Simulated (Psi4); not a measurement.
# B3LYP/6-31G(d) (Cartesian functions) run of SiH3Br (SMILES [SiH3]Br)

Aim: the vertical ionisation energy of SiH3Br at B3LYP/6-31G* (Cartesian functions), from 2 runs. 

The results are computed with Psi4 1.11.

**Experimental background.**

All values here refer to gaseous SiH₃Br and are taken from reference compilations.

Microwave spectroscopy gives the Si–Br bond length. One compilation lists 2.210 Å [4]; another lists 2.209 Å [3], an old value that is labelled as an equilibrium length but is probably an effective one. An effective length includes zero-point motion and would normally exceed the minimum-energy distance by a few thousandths of an ångström, more than the difference between the two entries.

Four of the molecule's six fundamentals, all from vibrational spectroscopy, are given here. The two Si–H stretches nearly coincide, with the symmetric ν₁ (a₁) at 2200 cm⁻¹ and the degenerate ν₄ (e) at 2196 cm⁻¹ [2]. The symmetric SiH₃ deformation ν₂ (a₁) lies at 930 cm⁻¹, and the Si–Br stretch ν₃ (a₁) at 430 cm⁻¹ [2]. These are observed transitions, not harmonic frequencies. Anharmonicity matters most for the Si–H stretches, whose harmonic wavenumbers lie higher by roughly 80 cm⁻¹, far more than the separation of ν₁ and ν₄.

Gas-phase measurement of the electric dipole moment gives a total of 1.33 ± 0.03 D [1].

Photoelectron spectroscopy of the gas gives a Si 2p binding energy of 108.0 eV [5], quoted as one energy for the 2p level as a whole.

Sources

[1] a printed reference work, on gas-phase electric dipole moments of inorganic molecules
[2] a printed reference work, on vibrational frequencies of small polyatomic molecules
[3] a printed reference work, on microwave rotational spectra and molecular bond lengths
[4] a printed reference work, on gas-phase molecular structures of inorganic molecules
[5] a printed reference work, on core-level binding energies from photoelectron spectroscopy

This is context; the session makes no direct comparison.

## (1) The structure to begin with

The species is SiH3Br (5 atoms), meant as a singlet with charge 0. As SMILES, `[SiH3]Br`. The coordinates come from a PBE0-D4/def2-TZVP relaxation.

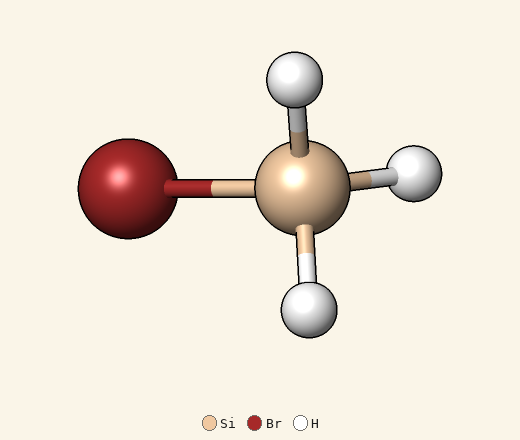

Viewed from a chosen angle; silicon light orange, bromine red, hydrogen white.

## (2) The energy at B3LYP/6-31G(d) (Cartesian functions)

Input file job.dat:

```
memory 2200 MB

molecule {
  0 1
  Si    -0.147420     0.056100    -0.043220
  Br     1.853020    -0.705130     0.543250
  H     -1.064550    -0.105170     1.107850
  H     -0.625550    -0.731350    -1.202270
  H     -0.015510     1.485560    -0.405610
  units angstrom
  symmetry c1
}

set {
  basis                6-31G*
  puream               false
  e_convergence        1e-09
  d_convergence        1e-08
  scf_type             pk
  dft_radial_points    99
  dft_spherical_points 590
}

result, w = energy("b3lyp", return_wfn=True)
print_variables()
```

Command:

```bash
$ psi4 job.dat job.out -n 1
```

job.out:

```text
[...]
  Running in c1 symmetry.
[...]
  Nuclear repulsion =  150.830234135502508
[...]
  Multiplicity = 1
[...]
  Nalpha       = 26
  Nbeta        = 26
[...]
    Number of basis functions: 60
[...]
   @RKS iter   1: -2864.87624934418864   -1.38737e+00   2.71704e-02 ADIIS/DIIS
[...]
   @RKS iter  10: -2865.21498977354349   -2.72848e-12   1.78533e-09 DIIS
[...]
    Orbital Energies [Eh]
    ---------------------
    Doubly Occupied:
       1A   -482.857110     2A    -66.173525     3A    -62.516575
       4A    -56.336698     5A    -56.334294     6A    -56.334294
       7A     -8.704168     8A     -6.531809     9A     -6.522842
      10A     -6.522842    11A     -5.324134    12A     -3.684622
      13A     -3.681207    14A     -3.681207    15A     -2.625966
      16A     -2.623276    17A     -2.623276    18A     -2.616167
      19A     -2.616166    20A     -0.783446    21A     -0.554616
      22A     -0.384174    23A     -0.384173    24A     -0.374553
      25A     -0.297439    26A     -0.297439
[...]
  @RKS Final Energy: -2865.21498977354349
   => Energetics <=
    Nuclear Repulsion Energy =            150.8302341355025078
    One-Electron Energy =               -4285.1710440827118873
    Two-Electron Energy =                1360.2991847900862012
    DFT Exchange-Correlation Energy =     -91.1733646164207983
    Empirical Dispersion Energy =           0.0000000000000000
    VV10 Nonlocal Energy =                  0.0000000000000000
    Total Energy =                      -2865.2149897735434934
[...]
 Multipole Moments:
 ------------------------------------------------------------------------------------
     Multipole            Electronic (a.u.)      Nuclear  (a.u.)        Total (a.u.)
 ------------------------------------------------------------------------------------
 L = 1.  Multiply by 2.5417464519 to convert [e a0] to [Debye]
 Dipole X            :          9.4924222          -10.0739417           -0.5815195
 Dipole Y            :         -3.6121575            3.8334458            0.2212884
 Dipole Z            :          2.7828866           -2.9533757           -0.1704890
 Magnitude           :                                                    0.6451357
[...]
```

Wall time 5.4 s (1 thread of Intel Xeon 6975P-C (Granite Rapids), shared host); peak memory 0.6 GiB.

## (3) The doublet cation, same level

Input file calc.in:

```
memory 2.2 GB

molecule m {
  1 2
  Si    -0.147420     0.056100    -0.043220
  Br     1.853020    -0.705130     0.543250
  H     -1.064550    -0.105170     1.107850
  H     -0.625550    -0.731350    -1.202270
  H     -0.015510     1.485560    -0.405610
  symmetry c1
  no_reorient
  no_com
}

set globals {
  basis                6-31G*
  reference            uks
  puream               false
  e_convergence        1e-09
  d_convergence        1e-08
  scf_type             pk
  dft_radial_points    99
  dft_spherical_points 590
  maxiter              100
}

e_tot, wfn = energy('b3lyp', return_wfn=True)
oeprop(wfn, 'LOWDIN_CHARGES', 'QUADRUPOLE', 'MULLIKEN_CHARGES')
```

Command:

```bash
$ psi4 -n 1 calc.in calc.out
```

calc.out:

```text
[...]
  Running in c1 symmetry.
[...]
  Nuclear repulsion =  150.830234135502508
[...]
  Multiplicity = 2
[...]
  Nalpha       = 26
  Nbeta        = 25
[...]
    Number of basis functions: 60
[...]
   @UKS iter   1: -2864.57221558546644   -1.08334e+00   2.56382e-02 ADIIS/DIIS
[...]
   @UKS iter  25: -2864.81713404096490   -9.91349e-11   3.59800e-09 DIIS
[...]
   @S^2 Observed:                7.538014160E-01
[...]
  @UKS Final Energy: -2864.81713404096490
   => Energetics <=
    Nuclear Repulsion Energy =            150.8302341355025078
    One-Electron Energy =               -4270.3487308091371233
    Two-Electron Energy =                1345.6168245970466160
    DFT Exchange-Correlation Energy =     -90.9154619643774424
    Empirical Dispersion Energy =           0.0000000000000000
    VV10 Nonlocal Energy =                  0.0000000000000000
    Total Energy =                      -2864.8171340409649019
[...]
 Multipole Moments:
 ------------------------------------------------------------------------------------
     Multipole            Electronic (a.u.)      Nuclear  (a.u.)        Total (a.u.)
 ------------------------------------------------------------------------------------
 L = 1.  Multiply by 2.5417464519 to convert [e a0] to [Debye]
 Dipole X            :       -114.1675056          115.4362069            1.2687013
 Dipole Y            :         43.3947734          -43.9268917           -0.5321183
 Dipole Z            :        -33.3331982           33.8424249            0.5092267
 Magnitude           :                                                    1.4669917
 L = 2.  Multiply by 1.3450342976 to convert [e a0^2] to [Debye ang]
 Quadrupole XX       :       -449.9524863          435.6984294          -14.2540569
 Quadrupole XY       :        159.1654366         -161.7730568           -2.6076202
[...]
  Mulliken Charges: (a.u.)
   Center  Symbol    Alpha    Beta     Spin     Total
       1    SI     6.78114  6.80850 -0.02737  0.41036
       2    BR    17.70340 16.91781  0.78559  0.37878
       3     H     0.53344  0.37284  0.16059  0.09372
       4     H     0.49101  0.45042  0.04059  0.05857
       5     H     0.49101  0.45042  0.04059  0.05857
   Total alpha = 26.00000, Total beta = 25.00000, Total charge =  1.00000
  Lowdin Charges: (a.u.)
   Center  Symbol    Alpha    Beta     Spin     Total
       1    SI     6.84644  6.84099  0.00545  0.31257
[...]
```

It took 14 s on 1 thread of Intel Xeon 6975P-C (Granite Rapids), shared host; peak memory 0.6 GiB.

## (4) What came out

Level: B3LYP/6-31G* (Cartesian functions).

| quantity | value |
| --- | --- |
| singlet SiH3Br: total energy | -2865.21499 Eh |
| singlet SiH3Br: dipole moment | 1.64 D |
| singlet SiH3Br: HOMO energy | -8.09 eV |
| singlet SiH3Br: LUMO energy | -0.54 eV |
| singlet SiH3Br: HOMO–LUMO gap | 7.55 eV |
| doublet cation: total energy | -2864.81713 Eh |
| doublet cation: HOMO energy (highest over α and β) | -15.01 eV |
| doublet cation: LUMO energy (lowest over α and β) | -13.50 eV |
| doublet cation: ⟨S²⟩ | 0.754 |
| vertical ionisation energy (to the doublet cation) | 10.826 eV |

In words: Removing an electron at fixed nuclei costs 10.83 eV (1045 kJ/mol). −ε(HOMO) before ionisation, 8.09 eV, is 2.73 eV below this ionisation energy. Mulliken charges (doublet cation) run from +0.06 on H4 to +0.41 on Si1.
